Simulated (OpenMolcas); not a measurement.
**One shape, several levels: quartet PO**

Aim: a comparison of 6 runs (ROMP2/pcseg-0, ROMP2/pcseg-1, ROMP2/aug-pcseg-1, ROMP2/pcseg-2, ROMP2/aug-pcseg-2, ROMP2/pcseg-3) of quartet PO. 

Program for the calculation: OpenMolcas 26.06.

**What is known from experiment.**

Q: How long is the bond?
A: Ultraviolet spectroscopy gives an equilibrium length $r_e = 1.4759$ Å [6]. An older compiled distance is $147.4$ pm [5]. Another old value, $1.449$ Å [4], is too short: it disagrees with the rotational constant below, whereas $1.4759$ Å fits it.

Q: What is the rotational constant?
A: For $^{31}\mathrm{P}^{16}\mathrm{O}$ in its $X\,^2\Pi$ ground state, the compiled $B_e$ is $0.7337$ cm$^{-1}$ [1].

Q: How far is the ground state split?
A: The two components of $X\,^2\Pi$ lie $223.8$ cm$^{-1}$ apart, an old value read from the heads of electronic bands [8].

Q: How strongly does PO bind an electron?
A: Compiled electron affinities of the neutral radical are $1.092$ eV [3] and $1.11$ eV [2], the latter being the older value. Spin-orbit coupling lowers neutral PO by half the doublet splitting, so a calculation without it overestimates the affinity by roughly $0.01$ eV on this account.

Q: How strong is the bond?
A: The compiled bond energy is $141$ kcal/mol [7]. Zero-point vibration takes up roughly $2$ kcal/mol of the well depth, so a static calculation should give a larger figure than a dissociation energy counted from the lowest vibrational level.

Sources

[1] a printed reference work, on spectroscopic constants of diatomic molecules
[2] a printed reference work, on molecular dipole moments, polarizabilities and electron affinities
[3] a printed reference work, on electron affinities of atoms and small molecules
[4] a printed reference work, on dissociation energies and lengths of chemical bonds
[5] a printed reference work, on bond energies and lengths of gaseous monoxides
[6] a printed reference work, on gas-phase molecular structures of inorganic molecules
[7] a printed reference work, on lone pairs, electronegativity and diatomic bond energies
[8] a printed reference work, on spectroscopic constants of diatomic molecules

This is context; the session makes no direct comparison.

**1. The structure to begin with**

PO: 2 atoms, total charge 0, spin state quartet. As SMILES of the parent species, `O=[P]`. The coordinates come from a PBE0-D4/def2-TZVP relaxation. That shape belongs to the parent species and isn't relaxed for this state.

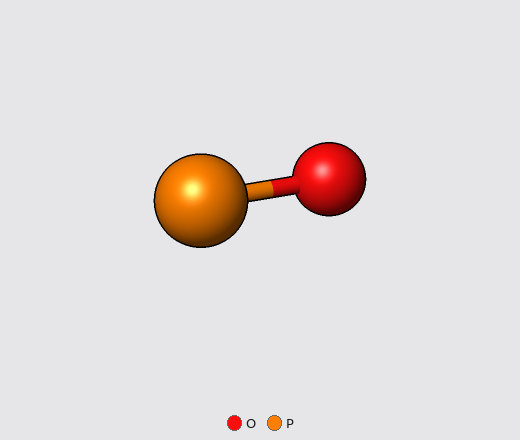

The structure, seen from a chosen angle (oxygen red, phosphorus orange).

**2. A single-point energy at ROMP2/pcseg-0 (run 1)**

File coord.xyz:

```xyz
2

O      0.000000     0.000000    -0.009450
P      0.000000     0.000000     1.464540
```

File job.inp:

```
* OP ROMP2
>>> EXPORT MOLCAS_PRINT=2

&GATEWAY
  BASLIB=$CurrDir
  COORD=coord.xyz
  BASIS=pcseg-0
  GROUP=NoSym

&SEWARD

&SCF
  UHF
  SPIN=4
  PRORBITALS=1 1

&RASSCF
  FILEORB=$Project.UnaOrb
  SPIN=4
  NACTEL=3 0 0
  INACTIVE=10
  RAS2=3
  OUTORBITALS=Canonical
  ORBLISTING=Nothing

&CASPT2
  IPEA=0.0
  FROZEN=6
```

The basis set pcseg-0 is read from a file made from the Basis Set Exchange's data (not shown).

On the command line:

```console
$ export MOLCAS_MEM=1860
$ pymolcas job.inp > job.log
```

Log:

```text
--- Start Module: gateway ---
[...]
--- Stop Module: gateway /rc=_RC_ALL_IS_WELL_ ---
[...]
      Basis functions           22
[...]
       Convergence after  20 Iterations
[...]
::    Total SCF energy                               -414.7546266894
[...]
      Total spin, S                                     1.5022046422
[...]
--- Start Module: rasscf ---
[...]
      Number of active orbitals                  3
[...]
      Spin quantum number                      1.5
[...]
      Active orbitals                            3
[...]
      Number of CSFs                             1
[...]
      Number of root(s) required                 1
[...]
      Convergence after 12 iterations
[...]
      printout of CI-coefficients larger than  0.05 for root  1
      energy=    -414.749093
      conf/sym  111     Coeff  Weight
             1  uuu   1.00000 1.00000
      Natural orbitals and occupation numbers for root  1
      sym 1:   1.000000   1.000000   1.000000
      ************************************************************************************************************************
      *                                                    Final results                                                     *
[...]
::    RASSCF root number  1 Total energy:   -414.74909339
[...]
      Total electronic charge=   23.000000
      Total            charge=   -0.000000
[...]
      Dipole Moment (debye):
      Origin of the operator (angstrom)=    0.0000    0.0000    0.9626
                   X= -4.2347E-13               Y=  4.9220E-13               Z=  1.4813E+00           Total=  1.4813E+00
      Quadrupole Moment (debye*angstrom):
[...]
--- Stop Module: rasscf /rc=_RC_ALL_IS_WELL_ ---
--- Start Module: caspt2 ---
[...]
 ###    WARNING: User changed nr of frozen orbitals.                         ###
 ###############################################################################
[...]
      E2 (Variational):          -0.1463064715
      Total energy:            -414.8953998611
[...]
      Reference weight:           0.94166
[...]
::    CASPT2 Root  1     Total energy:   -414.89539986
[...]
--- Stop Module: caspt2 /rc=_RC_ALL_IS_WELL_ ---
[...]
```

It took 2.7 s on 1 thread of Arm Neoverse V1, shared host; peak memory 0.37 GiB.

**3. The energy at ROMP2/pcseg-1 (run 2)**

coord.xyz is that of step 2.

File job.input:

```
* OP ROMP2
>>> EXPORT MOLCAS_PRINT=2
&GATEWAY
BASLIB=$CurrDir
COORD=coord.xyz
BASIS=pcseg-1
GROUP=NoSym
&SEWARD
&SCF
UHF
SPIN=4
PRORBITALS=1 1
&RASSCF
FILEORB=$Project.UnaOrb
SPIN=4
NACTEL=3 0 0
INACTIVE=10
RAS2=3
OUTORBITALS=Canonical
ORBLISTING=Nothing
&CASPT2
IPEA=0.0
FROZEN=6
```

The basis set pcseg-1 is read from a file made from the Basis Set Exchange's data (not shown).

On the command line:

```console
$ export MOLCAS_MEM=1860
$ pymolcas job.input > job.log
```

Log:

```text
--- Start Module: gateway ---
[...]
--- Stop Module: gateway /rc=_RC_ALL_IS_WELL_ ---
[...]
      Basis functions           32
[...]
       Convergence after  19 Iterations
[...]
::    Total SCF energy                               -415.3853596298
[...]
      Total spin, S                                     1.5077846319
[...]
--- Start Module: rasscf ---
[...]
      Number of active orbitals                  3
[...]
      Spin quantum number                      1.5
[...]
      Active orbitals                            3
[...]
      Number of CSFs                             1
[...]
      Number of root(s) required                 1
[...]
      Convergence after 14 iterations
[...]
      printout of CI-coefficients larger than  0.05 for root  1
      energy=    -415.373964
      conf/sym  111     Coeff  Weight
             1  uuu   1.00000 1.00000
      Natural orbitals and occupation numbers for root  1
      sym 1:   1.000000   1.000000   1.000000
      ************************************************************************************************************************
      *                                                    Final results                                                     *
[...]
::    RASSCF root number  1 Total energy:   -415.37396372
[...]
      Total electronic charge=   23.000000
      Total            charge=   -0.000000
[...]
      Dipole Moment (debye):
      Origin of the operator (angstrom)=    0.0000    0.0000    0.9626
                   X= -5.7395E-12               Y= -1.6002E-13               Z=  3.2385E+00           Total=  3.2385E+00
      Quadrupole Moment (debye*angstrom):
[...]
--- Stop Module: rasscf /rc=_RC_ALL_IS_WELL_ ---
--- Start Module: caspt2 ---
[...]
 ###    WARNING: User changed nr of frozen orbitals.                         ###
 ###############################################################################
[...]
      E2 (Variational):          -0.2853062048
      Total energy:            -415.6592699296
[...]
      Reference weight:           0.89041
[...]
::    CASPT2 Root  1     Total energy:   -415.65926993
[...]
--- Stop Module: caspt2 /rc=_RC_ALL_IS_WELL_ ---
[...]
```

Run time: 3 s. Hardware: 1 thread of Arm Neoverse V1, shared host; peak memory 0.37 GiB.

**4. A single-point energy at ROMP2/aug-pcseg-1 (run 3)**

coord.xyz is that of step 3.

File job.input:

```
&GATEWAY
BasLib=$CurrDir
Coord=coord.xyz
Basis=aug-pcseg-1
Group=NoSym
&SEWARD
&SCF
UHF
Spin=4
PrOrbitals=1 1
&RASSCF
FileOrb=$Project.UnaOrb
Spin=4
Nactel=3 0 0
Inactive=10
Ras2=3
OutOrbitals=Canonical
OrbListing=Nothing
&CASPT2
IPEA=0.0
Frozen=6
```

The basis set aug-pcseg-1 is read from a file made from the Basis Set Exchange's data (not shown).

On the command line:

```console
$ export MOLCAS_MEM=1860
$ pymolcas job.input > job.log
```

Log:

```text
--- Start Module: gateway ---
[...]
--- Stop Module: gateway /rc=_RC_ALL_IS_WELL_ ---
[...]
      Basis functions           50
[...]
       Convergence after  19 Iterations
[...]
::    Total SCF energy                               -415.3987629911
[...]
      Total spin, S                                     1.5093032902
[...]
--- Start Module: rasscf ---
[...]
      Number of active orbitals                  3
[...]
      Spin quantum number                      1.5
[...]
      Active orbitals                            3
[...]
      Number of CSFs                             1
[...]
      Number of root(s) required                 1
[...]
      Convergence after 15 iterations
[...]
      printout of CI-coefficients larger than  0.05 for root  1
      energy=    -415.388337
      conf/sym  111     Coeff  Weight
             1  uuu   1.00000 1.00000
      Natural orbitals and occupation numbers for root  1
      sym 1:   1.000000   1.000000   1.000000
      ************************************************************************************************************************
      *                                                    Final results                                                     *
[...]
::    RASSCF root number  1 Total energy:   -415.38833683
[...]
      Total electronic charge=   23.000000
      Total            charge=   -0.000000
[...]
      Dipole Moment (debye):
      Origin of the operator (angstrom)=    0.0000    0.0000    0.9626
                   X= -3.0690E-08               Y= -2.8513E-08               Z=  2.9484E+00           Total=  2.9484E+00
      Quadrupole Moment (debye*angstrom):
[...]
--- Stop Module: rasscf /rc=_RC_ALL_IS_WELL_ ---
[...]
--- Start Module: caspt2 ---
[...]
 ###    WARNING: User changed nr of frozen orbitals.                         ###
 ###############################################################################
[...]
      E2 (Variational):          -0.2951642991
      Total energy:            -415.6835011255
[...]
      Reference weight:           0.88340
[...]
::    CASPT2 Root  1     Total energy:   -415.68350113
[...]
--- Stop Module: caspt2 /rc=_RC_ALL_IS_WELL_ ---
[...]
```

Run time: 3.9 s. Hardware: 1 thread of Arm Neoverse V1, shared host; peak memory 0.38 GiB.

Runs 4 to 5 aren't shown in full; the table further down has their settings and results.

**5. The energy at ROMP2/pcseg-3 (run 6)**

coord.xyz is that of step 4.

File job.inp:

```
&gateway
baslib = $CurrDir
coord = coord.xyz
basis = pcseg-3
group = NoSym
&seward
&scf
uhf
spin = 4
prorbitals = 1 1
&rasscf
fileorb = $Project.UnaOrb
spin = 4
nactel = 3 0 0
inactive = 10
ras2 = 3
outorbitals = Canonical
orblisting = Nothing
&caspt2
ipea = 0.0
frozen = 6
```

The basis set pcseg-3 is read from a file made from the Basis Set Exchange's data (not shown).

On the command line:

```console
$ export MOLCAS_MEM=1860
$ pymolcas job.inp > job.log
```

Log:

```text
--- Start Module: gateway ---
[...]
--- Stop Module: gateway /rc=_RC_ALL_IS_WELL_ ---
[...]
      Basis functions          124
[...]
       Convergence after  19 Iterations
[...]
::    Total SCF energy                               -415.5052232639
[...]
      Total spin, S                                     1.5102392061
[...]
--- Start Module: rasscf ---
[...]
      Number of active orbitals                  3
[...]
      Spin quantum number                      1.5
[...]
      Active orbitals                            3
[...]
      Number of CSFs                             1
[...]
      Number of root(s) required                 1
[...]
      Convergence after 14 iterations
[...]
      printout of CI-coefficients larger than  0.05 for root  1
      energy=    -415.493868
      conf/sym  111     Coeff  Weight
             1  uuu   1.00000 1.00000
      Natural orbitals and occupation numbers for root  1
      sym 1:   1.000000   1.000000   1.000000
      ************************************************************************************************************************
      *                                                    Final results                                                     *
[...]
::    RASSCF root number  1 Total energy:   -415.49386758
[...]
      Total electronic charge=   23.000000
      Total            charge=   -0.000000
[...]
      Dipole Moment (debye):
      Origin of the operator (angstrom)=    0.0000    0.0000    0.9626
                   X=  9.7968E-08               Y=  8.8108E-08               Z=  2.9289E+00           Total=  2.9289E+00
      Quadrupole Moment (debye*angstrom):
[...]
--- Stop Module: rasscf /rc=_RC_ALL_IS_WELL_ ---
[...]
--- Start Module: caspt2 ---
[...]
 ###    WARNING: User changed nr of frozen orbitals.                         ###
 ###############################################################################
[...]
      E2 (Variational):          -0.3777098912
      Total energy:            -415.8715774727
[...]
      Reference weight:           0.87498
[...]
::    CASPT2 Root  1     Total energy:   -415.87157747
[...]
--- Stop Module: caspt2 /rc=_RC_ALL_IS_WELL_ ---
[...]
```

Wall time 28 s (1 thread of Arm Neoverse V1, shared host); peak memory 0.82 GiB.

**6. All runs side by side**

```
run              level  energy (Eh)  wall time
  1      ROMP2/pcseg-0  -414.895400      2.7 s
  2      ROMP2/pcseg-1  -415.659270        3 s
  3  ROMP2/aug-pcseg-1  -415.683501      3.9 s
  4      ROMP2/pcseg-2  -415.823640      5.4 s
  5  ROMP2/aug-pcseg-2  -415.833092       13 s
  6      ROMP2/pcseg-3  -415.871577       28 s
```

**7. Results**

| quantity | value |
| --- | --- |
| run 6: total energy | -415.87158 Eh |

What this shows: Over the runs the total energy spans 26.563 eV. All runs together took 56 s, the longest 28 s.
